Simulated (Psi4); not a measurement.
# HSE06/cc-pVTZ run of LiCl (SMILES [Li][Cl])

What is the vertical singlet–triplet gap of LiCl at HSE06/cc-pVTZ? 

The results are computed with Psi4 1.11.

1 further run of the same task is left out (it didn't finish).

**Experimental background.**

The values below are compiled in reference works and serve as a general check on a calculation, not as a fine test. They refer to the isolated molecule, not to the rock-salt crystal or to the dimer that is also present in the vapour.

The structure of the X ¹Σ⁺ ground state is known from molecular spectroscopy, with an equilibrium bond length r_e of 2.021 Å and a rotational constant B_e of 0.7065 cm⁻¹ [1]. A second compilation gives the equilibrium distance as 2.02 Å [6]. The rotational constant depends on the isotopic masses, and together with r_e it fits ⁷Li³⁵Cl.

The harmonic wavenumber ω_e of the same state is 643.3 cm⁻¹ [1]. A gas-phase Li–Cl stretch compiled from vibrational spectroscopy is put at 643 cm⁻¹ [8], which is the same number after rounding.

The electric dipole moment is listed as 7.09 D [6], 7.13 D [7] and 23.80 × 10⁻³⁰ C m [2], the last being equivalent to about 7.1 D. The two values in debye differ by 0.04 D.

For the bond energy, the compiled values are 469 kJ/mol, described as D_e for dissociation to neutral atoms [2], 464 kJ/mol [3] and 112 kcal/mol [4]. The two values in kJ/mol differ by 5 kJ/mol, and the third, once converted, lies close to the higher of them.

The first ionisation energy of the monomer is 9.57 eV [5].

One value is doubtful as labelled: a stretch of 641 cm⁻¹, described as the fundamental [2]. Anharmonicity places the fundamental of LiCl roughly 9 cm⁻¹ below ω_e, whereas this value is only about 2 cm⁻¹ below, so it is probably a harmonic constant.

Sources

[1] a printed reference work, on spectroscopic constants of diatomic molecules
[2] a printed reference work, on ionic bonding in gas-phase alkali halide molecules
[3] a printed reference work, on melting points, boiling points and bond dissociation energies
[4] a printed reference work, on polar covalence and bond energies of gaseous halides
[5] a printed reference work, on gas-phase ionization energies and ion thermochemistry of chlorine compounds
[6] a printed reference work, on thermodynamic properties and molecular dipole moments tables
[7] a printed reference work, on bond lengths and dipole moments of small molecules
[8] a printed reference work, on vibrational frequencies versus valence and coordination number

The runs below aren't set against these values.

## (1) The structure to begin with

LiCl: 2 atoms, total charge 0, spin state singlet. As SMILES, `[Li][Cl]`. Geometry: relaxed at PBE0-D4/def2-TZVP.

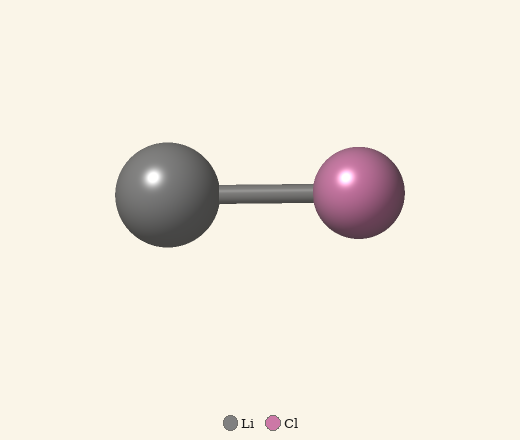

Viewed from a chosen angle; lithium grey, chlorine pink.

## (2) The energy at HSE06/cc-pVTZ

File clli.xyz:

```xyz
2
ClLi
Li     0.857060    -0.306110     0.430800
Cl    -0.857060     0.306110    -0.430800
```

File run.py:

```python
import psi4

psi4.set_memory('2200 MB')
psi4.set_num_threads(1)
psi4.set_output_file('output.dat', False)

with open('clli.xyz') as f:
    atoms = ''.join(f.readlines()[2:])
mol = psi4.geometry('0 1\n' + atoms + 'symmetry c1')

psi4.set_options({
    'basis': 'cc-pVTZ',
    'puream': True,
    'e_convergence': 1e-09,
    'd_convergence': 1e-08,
    'scf_type': 'pk',
    'dft_radial_points': 99,
    'dft_spherical_points': 590,
})

e_tot, wfn = psi4.energy('hse06', molecule=mol, return_wfn=True)
psi4.oeprop(wfn, 'MULLIKEN_CHARGES', 'QUADRUPOLE', 'WIBERG_LOWDIN_INDICES', title='HSE06')
print('E =', round(e_tot, 9))
```

Launch:

```sh
python run.py
```

output.dat:

```text
[...]
  Running in c1 symmetry.
[...]
  Nuclear repulsion =   13.401573267131242
[...]
  Multiplicity = 1
[...]
  Nalpha       = 10
  Nbeta        = 10
[...]
    Number of basis functions: 64
[...]
   @RKS iter   1:  -467.57706475744817   -2.46078e-01   6.33477e-03 DIIS/ADIIS
[...]
   @RKS iter   8:  -467.66541286548431   -5.68434e-12   4.24869e-09 DIIS
[...]
    Orbital Energies [Eh]
    ---------------------
    Doubly Occupied:
       1A   -101.620613     2A     -9.418176     3A     -7.146231
       4A     -7.145736     5A     -7.145736     6A     -2.033142
       7A     -0.717224     8A     -0.271070     9A     -0.247707
      10A     -0.247707
[...]
  @RKS Final Energy:  -467.66541286548431
   => Energetics <=
    Nuclear Repulsion Energy =             13.4015732671312424
    One-Electron Energy =                -673.7549854165296210
    Two-Electron Energy =                 215.6766528345613096
    DFT Exchange-Correlation Energy =     -22.9886535506472534
    Empirical Dispersion Energy =           0.0000000000000000
    VV10 Nonlocal Energy =                  0.0000000000000000
    Total Energy =                       -467.6654128654843703
[...]
 Multipole Moments:
 ------------------------------------------------------------------------------------
     Multipole            Electronic (a.u.)      Nuclear  (a.u.)        Total (a.u.)
 ------------------------------------------------------------------------------------
 L = 1.  Multiply by 2.5417464519 to convert [e a0] to [Debye]
 Dipole X            :         -0.0000000           -0.0000000           -0.0000000
 Dipole Y            :          0.0000000            0.0000000            0.0000000
 Dipole Z            :          3.9985075           -1.3020944            2.6964130
 Magnitude           :                                                    2.6964130
 L = 2.  Multiply by 1.3450342976 to convert [e a0^2] to [Debye ang]
 Quadrupole XX       :        -12.2100225            0.0000000          -12.2100225
 Quadrupole XY       :         -0.0000000           -0.0000000           -0.0000000
[...]
  Mulliken Charges: (a.u.)
   Center  Symbol    Alpha    Beta     Spin     Total
       1    LI     1.31181  1.31181  0.00000  0.37639
       2    CL     8.68819  8.68819  0.00000 -0.37639
   Total alpha = 10.00000, Total beta = 10.00000, Total charge = -0.00000
  Wiberg Bond Indices using Orthogonal Lowdin Orbitals:
[...]
```

On the terminal:

```text
E = -467.665412865
```

Run time: 28 s. Hardware: 1 thread of Intel Xeon at 2.50GHz (Skylake/Cascade Lake), shared host; peak memory 0.68 GiB.

## (3) The triplet: energy and forces at UHSE06/cc-pVTZ

File calc.inp:

```
memory 2200 mb

molecule system {
  0 3
  Li     0.857060    -0.306110     0.430800
  Cl    -0.857060     0.306110    -0.430800
  units angstrom
  symmetry c1
}

set globals {
  reference            uks
  puream               true
  e_convergence        1e-09
  d_convergence        1e-08
  scf_type             pk
  dft_radial_points    99
  dft_spherical_points 590
  maxiter              100
}

E = gradient('hse06/cc-pVTZ')
print_variables()
```

Launch:

```sh
psi4 -i calc.inp -o calc.out -n 1
```

calc.out:

```text
[...]
  Running in c1 symmetry.
[...]
  Nuclear repulsion =   13.401573267131242
[...]
  Multiplicity = 3
[...]
  Nalpha       = 11
  Nbeta        = 9
[...]
    Number of basis functions: 64
[...]
   @UKS iter   1:  -467.45839998734897   -1.27414e-01   2.87139e-03 DIIS/ADIIS
[...]
   @UKS iter   9:  -467.47415128882272   -2.67164e-12   1.55976e-09 DIIS
[...]
   @S^2 Observed:                2.003873102E+00
[...]
    Orbital Energies [Eh]
    ---------------------
    Alpha Occupied:
       1A   -101.847719     2A     -9.642436     3A     -7.387489
       4A     -7.364350     5A     -7.363678     6A     -2.019715
       7A     -0.935271     8A     -0.484741     9A     -0.445978
      10A     -0.425232    11A     -0.103268
    Alpha Virtual:
      12A     -0.038099    13A     -0.032207    14A     -0.020484
      15A      0.031529    16A      0.035920    17A      0.050727
      18A      0.093608    19A      0.094534    20A      0.095451
      21A      0.126635    22A      0.134899    23A      0.150194
      24A      0.218214    25A      0.236518    26A      0.257732
[...]
  @UKS Final Energy:  -467.47415128882272
   => Energetics <=
    Nuclear Repulsion Energy =             13.4015732671312424
    One-Electron Energy =                -670.1341098688940292
    Two-Electron Energy =                 212.1337264492056818
    DFT Exchange-Correlation Energy =     -22.8753411362656109
    Empirical Dispersion Energy =           0.0000000000000000
    VV10 Nonlocal Energy =                  0.0000000000000000
    Total Energy =                       -467.4741512888227248
[...]
 Multipole Moments:
 ------------------------------------------------------------------------------------
     Multipole            Electronic (a.u.)      Nuclear  (a.u.)        Total (a.u.)
 ------------------------------------------------------------------------------------
 L = 1.  Multiply by 2.5417464519 to convert [e a0] to [Debye]
 Dipole X            :         -0.0000000           -0.0000000           -0.0000000
 Dipole Y            :          0.0000000            0.0000000            0.0000000
 Dipole Z            :         -0.1575295           -1.3020944           -1.4596239
 Magnitude           :                                                    1.4596239
[...]
  -Total Gradient:
     Atom            X                  Y                   Z
    ------   -----------------  -----------------  -----------------
       1       -0.000000000000     0.000000000000    -0.041741118701
       2        0.000000000000    -0.000000000000     0.041741690079
[...]
```

Run time: 70 s. Hardware: 1 thread of Intel Xeon at 2.50GHz (Skylake/Cascade Lake), shared host; peak memory 0.67 GiB.

## (4) Summary of results

At HSE06/cc-pVTZ:

```
                                        quantity          value
                           singlet: total energy  -467.66541 Eh
                          singlet: dipole moment         6.85 D
                            singlet: HOMO energy       -6.74 eV
                            singlet: LUMO energy       -1.58 eV
                          singlet: HOMO–LUMO gap        5.16 eV
                           triplet: total energy  -467.47415 Eh
                          triplet: dipole moment         3.71 D
     triplet: HOMO energy (highest over α and β)       -2.81 eV
                                   triplet: ⟨S²⟩          2.004
               triplet: largest force on an atom     2.146 eV/Å
vertical energy of the triplet above the singlet       5.204 eV
```

**Reading.** At this shape the triplet lies 5.20 eV (502 kJ/mol) above the singlet.
